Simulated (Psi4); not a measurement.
# CH6Si (SiMeH3) at TPSSh/def2-TZVP

Aim: the energy change on altering one bond length of CH6Si (SiMeH3) at TPSSh/def2-TZVP, from 2 runs. 

The calculation is run with Psi4 1.11.

5 further runs of the same task are left out: 4 that didn't finish, 1 set aside as unsound or not needed.

**What is known from experiment.**

Methylsilane is a symmetric rotor whose threefold axis runs along the C–Si bond. A compilation of rotational spectroscopy gives the rotational constant B, perpendicular to that axis, as 10968.96 MHz [5]. The compiled C–Si bond length is 1.867 Å [4], and the compiled electric dipole moment of the gas-phase molecule is 0.735 D [1].

The gas-phase heat of formation from the elements is listed as −8.0 kcal/mol, a compiled experimental value [3]. For breaking one Si–H bond to give CH₃SiH₂ and H, a reference work lists an enthalpy of 374.9 kJ/mol at 298 K [6]; this is an older value, and later work puts it higher. Zero-point energy, only partly offset by thermal terms, places this enthalpy roughly 20 kJ/mol below the static bond energy.

Fragmentation on ionization was studied in the gas phase by electron impact with the retarding potential difference method. The compiled appearance energies are 11.45 ± 0.05 eV for CH₄Si⁺, formed with loss of H₂, 11.80 ± 0.05 eV for CH₅Si⁺, formed with loss of H, and 14.05 ± 0.05 eV for CH₃Si⁺, formed with loss of H₂ and H [2]. Among these three channels, loss of H₂ thus opens first, 0.35 eV below loss of a hydrogen atom. These energies are onsets of ion formation, not adiabatic reaction energies.

Sources

[1] a printed reference work, on gas-phase electric dipole moments of small molecules
[2] a printed reference work, on ionization and appearance potentials of silicon compounds
[3] a printed reference work, on calculated and experimental heats of formation of molecules
[4] a printed reference work, on pi bonding and geometry of small molecules
[5] a printed reference work, on rotational energy levels of symmetric rotor molecules
[6] a printed reference work, on bond dissociation energies of polyatomic molecules

The runs below aren't set against these values.

## (1) The structure to begin with

CH6Si: 8 atoms, total charge 0, spin state singlet. SMILES: `[H][Si]([H])([H])C`. The coordinates come from a GFN2-xTB relaxation.

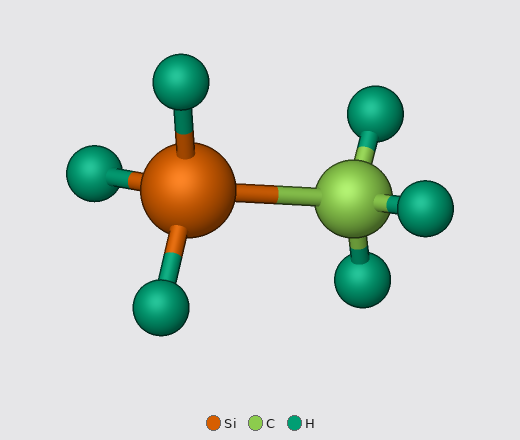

The structure, seen from a chosen angle (silicon orange, carbon green, hydrogen teal).

## (2) Energy and gradient at TPSSh/def2-TZVP

Contents of input.in:

```
memory 1600 mb

molecule mol {
  0 1
  Si    -0.001940     0.003040    -0.911630
  C      0.002260    -0.003450     0.983790
  H     -1.007880     0.045000     1.380680
  H      0.551160     0.846440     1.380230
  H      0.466040    -0.905320     1.373720
  H      1.377200    -0.025270    -1.405730
  H     -0.667430     1.214970    -1.396360
  H     -0.719410    -1.175410    -1.404700
  symmetry c1
}

set globals {
  basis                def2-TZVP
  puream               true
  e_convergence        1e-09
  d_convergence        1e-08
  scf_type             pk
  dft_radial_points    99
  dft_spherical_points 590
}

energy_value, wavefunction = gradient("tpssh", return_wfn=True)
```

On the command line:

```
$ psi4 -n 1 input.in input.out
```

input.out, cut to the lines that bear on the results:

```text
[...]
  Running in c1 symmetry.
[...]
  Nuclear repulsion =   62.765006577323000
[...]
  Multiplicity = 1
[...]
  Nalpha       = 13
  Nbeta        = 13
[...]
    Number of basis functions: 104
[...]
   @RKS iter   1:  -330.96875292928775   -2.62210e-01   7.57180e-03 ADIIS/DIIS
[...]
   @RKS iter  10:  -331.25961710819689   -7.78755e-12   3.12032e-09 DIIS
[...]
    Orbital Energies [Eh]
    ---------------------
    Doubly Occupied:
       1A    -65.966247     2A    -10.097007     3A     -5.200053
       4A     -3.546744     5A     -3.546743     6A     -3.546588
       7A     -0.682965     8A     -0.505841     9A     -0.395632
      10A     -0.395481    11A     -0.327016    12A     -0.326992
      13A     -0.310113
[...]
  @RKS Final Energy:  -331.25961710819689
   => Energetics <=
    Nuclear Repulsion Energy =             62.7650065773229997
    One-Electron Energy =                -580.6902833516292048
    Two-Electron Energy =                 212.5414496696711524
    DFT Exchange-Correlation Energy =     -25.8757900035617894
    Empirical Dispersion Energy =           0.0000000000000000
    VV10 Nonlocal Energy =                  0.0000000000000000
    Total Energy =                       -331.2596171081968919
[...]
 Multipole Moments:
 ------------------------------------------------------------------------------------
     Multipole            Electronic (a.u.)      Nuclear  (a.u.)        Total (a.u.)
 ------------------------------------------------------------------------------------
 L = 1.  Multiply by 2.5417464519 to convert [e a0] to [Debye]
 Dipole X            :         -0.0023266            0.0030289            0.0007023
 Dipole Y            :          0.0040568           -0.0049554           -0.0008986
 Dipole Z            :         -1.3569691            1.6021305            0.2451614
 Magnitude           :                                                    0.2451640
[...]
  -Total Gradient:
     Atom            X                  Y                   Z
    ------   -----------------  -----------------  -----------------
       1       -0.000035755100     0.000020576646    -0.015827774196
       2       -0.000081194261    -0.000121938825     0.007379191065
       3        0.004655412876    -0.000105098359    -0.000757471570
       4       -0.002462169427    -0.003784262084    -0.000690901840
       5       -0.002120313960     0.004025472767    -0.000762919868
       6       -0.005713653269     0.000149399551     0.003551044687
       7        0.002739221645    -0.005093080733     0.003545471724
       8        0.003018915930     0.004909132674     0.003562387318
[...]
```

It took 36 s on 1 thread of AMD EPYC 9R45 (Zen 5), shared host; peak memory 0.72 GiB.

## (3) The distorted shape at the same level

Contents of job.json:

```json
{
  "schema_name": "qcschema_input",
  "schema_version": 1,
  "molecule": {
    "schema_name": "qcschema_molecule",
    "schema_version": 2,
    "symbols": ["Si", "C", "H", "H", "H", "H", "H", "H"],
    "geometry": [-0.0048566, 0.00758536, -2.26009733, 0.00427078, -0.00651956, 1.85909366, -1.90461717, 0.08503768, 2.60910707, 1.04154145, 1.59953978, 2.60825669, 0.88068796, -1.71080686, 2.59595457, 2.60134029, -0.04591279, -3.19381101, -1.26245043, 2.29780114, -3.17610427, -1.3606784, -2.21936239, -3.19186459],
    "molecular_charge": 0,
    "molecular_multiplicity": 1,
    "fix_symmetry": "c1",
    "fix_com": true,
    "fix_orientation": true
  },
  "driver": "gradient",
  "model": {
    "method": "tpssh",
    "basis": "def2-TZVP"
  },
  "keywords": {
    "puream": true,
    "e_convergence": 1e-09,
    "d_convergence": 1e-08,
    "scf_type": "pk",
    "dft_radial_points": 99,
    "dft_spherical_points": 590
  }
}
```

On the command line:

```
$ psi4 --qcschema job.json -n 1 --memory 1600MB
```

stdout, cut to the lines that bear on the results:

```text
[...]
  Running in c1 symmetry.
[...]
  Nuclear repulsion =   58.469450287006708
[...]
  Multiplicity = 1
[...]
  Nalpha       = 13
  Nbeta        = 13
[...]
    Number of basis functions: 104
[...]
   @RKS iter   1:  -330.96171557633431   -4.20513e-01   7.33814e-03 ADIIS/DIIS
[...]
   @RKS iter  10:  -331.24006698154074   -1.04023e-11   3.53653e-09 DIIS
[...]
  @RKS Final Energy:  -331.24006698154074
   => Energetics <=
    Nuclear Repulsion Energy =             58.4694502870067083
    One-Electron Energy =                -572.0091347516943188
    Two-Electron Energy =                 208.1123013338156227
    DFT Exchange-Correlation Energy =     -25.8126838506687086
    Empirical Dispersion Energy =           0.0000000000000000
    VV10 Nonlocal Energy =                  0.0000000000000000
    Total Energy =                       -331.2400669815407355
[...]
 Multipole Moments:
 ------------------------------------------------------------------------------------
     Multipole            Electronic (a.u.)      Nuclear  (a.u.)        Total (a.u.)
 ------------------------------------------------------------------------------------
 L = 1.  Multiply by 2.5417464519 to convert [e a0] to [Debye]
 Dipole X            :          0.0468309           -0.0465440            0.0002869
 Dipole Y            :         -0.0736790            0.0733742           -0.0003048
 Dipole Z            :         22.3022689          -22.2352622            0.0670067
 Magnitude           :                                                    0.0670080
[...]
  -Total Gradient:
     Atom            X                  Y                   Z
    ------   -----------------  -----------------  -----------------
       1       -0.000137209012     0.000177729971    -0.059621135972
       2        0.000002711183    -0.000248814436     0.044032336511
       3        0.005390772266    -0.000187424720     0.003954308671
       4       -0.002872217925    -0.004394771720     0.004019171144
       5       -0.002412030758     0.004663937297     0.003960349824
       6       -0.005398619407     0.000127141606     0.001217316600
       7        0.002598580904    -0.004791758098     0.001209703039
       8        0.002827949857     0.004654132606     0.001227835326
[...]
```

The result, in JSON:

```text
{
 "driver": "gradient",
 "model": {
  "method": "tpssh",
  "basis": "def2-TZVP"
 },
 "success": true,
 "return_result": [-0.00013720901226618214, 0.0001777299713053968, -0.05962113597151335, 2.711183394677396e-06, -0.000248814436470334, 0.04403233651147334, 0.005390772265831095, -0.0001874247199781208, 0.003954308671394943, -0.002872217924662135, -0.004394771720067525, 0.004019171143827646, -0.0024120307577799316, 0.0046639372974293936, 0.003960349824085607, -0.005398619406832422, 0.00012714160575370403, 0.0012173166002335326, 0.0025985809041976365, -0.0047917580975985336, 0.0012097030389769045, 0.0028279498574527856, 0.004654132606018158, 0.0012278353257534416],
 "properties": {
  "calcinfo_nbasis": 104,
  "calcinfo_nmo": 104,
  "calcinfo_nalpha": 13,
  "calcinfo_nbeta": 13,
  "calcinfo_natom": 8,
  "nuclear_repulsion_energy": 58.46945028700671,
  "return_energy": -331.24006698154074,
  "return_gradient": [-0.00013720901226618214, 0.0001777299713053968, -0.05962113597151335, 2.711183394677396e-06, -0.000248814436470334, 0.04403233651147334, 0.005390772265831095, -0.0001874247199781208, 0.003954308671394943, -0.002872217924662135, -0.004394771720067525, 0.004019171143827646, -0.0024120307577799316, 0.0046639372974293936, 0.003960349824085607, -0.005398619406832422, 0.00012714160575370403, 0.0012173166002335326, 0.0025985809041976365, -0.0047917580975985336, 0.0012097030389769045, 0.0028279498574527856, 0.004654132606018158, 0.0012278353257534416],
  "scf_one_electron_energy": -572.0091347516943,
  "scf_two_electron_energy": 208.11230133381562,
  "scf_xc_energy": -25.81268385066871,
  "scf_dipole_moment": [0.00028689111944560364, -0.0003047637324575525, 0.06700672796176121],
  "scf_total_energy": -331.24006698154074,
  "scf_total_gradient": [-0.00013720901226618214, 0.0001777299713053968, -0.05962113597151335, 2.711183394677396e-06, -0.000248814436470334, 0.04403233651147334, 0.005390772265831095, -0.0001874247199781208, 0.003954308671394943, -0.002872217924662135, -0.004394771720067525, 0.004019171143827646, -0.0024120307577799316, 0.0046639372974293936, 0.003960349824085607, -0.005398619406832422, 0.00012714160575370403, 0.0012173166002335326, 0.0025985809041976365, -0.0047917580975985336, 0.0012097030389769045, 0.0028279498574527856, 0.004654132606018158, 0.0012278353257534416],
  "scf_iterations": 10
 }
}
```

Run time: 36 s. Hardware: 1 thread of AMD EPYC 9R45 (Zen 5), shared host; peak memory 0.72 GiB.

## (4) Results

At TPSSh/def2-TZVP:

| quantity | value |
| --- | --- |
| first shape: total energy | -331.25962 Eh |
| first shape: dipole moment | 0.62 D |
| first shape: HOMO energy | -8.44 eV |
| first shape: LUMO energy | 0.42 eV |
| first shape: HOMO–LUMO gap | 8.86 eV |
| first shape: largest force on an atom | 0.814 eV/Å |
| distorted shape: total energy | -331.24007 Eh |
| distorted shape: dipole moment | 0.17 D |
| distorted shape: HOMO energy | -7.80 eV |
| distorted shape: LUMO energy | -0.01 eV |
| distorted shape: HOMO–LUMO gap | 7.79 eV |
| distorted shape: largest force on an atom | 3.066 eV/Å |
| energy change with the Si1–C2 bond stretched from 1.895 to 2.180 Å | 0.532 eV |

In words: With the Si1–C2 bond stretched from 1.895 to 2.180 Å the energy rises by 0.53 eV (51.3 kJ/mol). The first shape isn't relaxed at this level, so the change isn't measured from a minimum. The largest force (first shape) is 0.81 eV/Å: the shape isn't a stationary point for this species at this level.
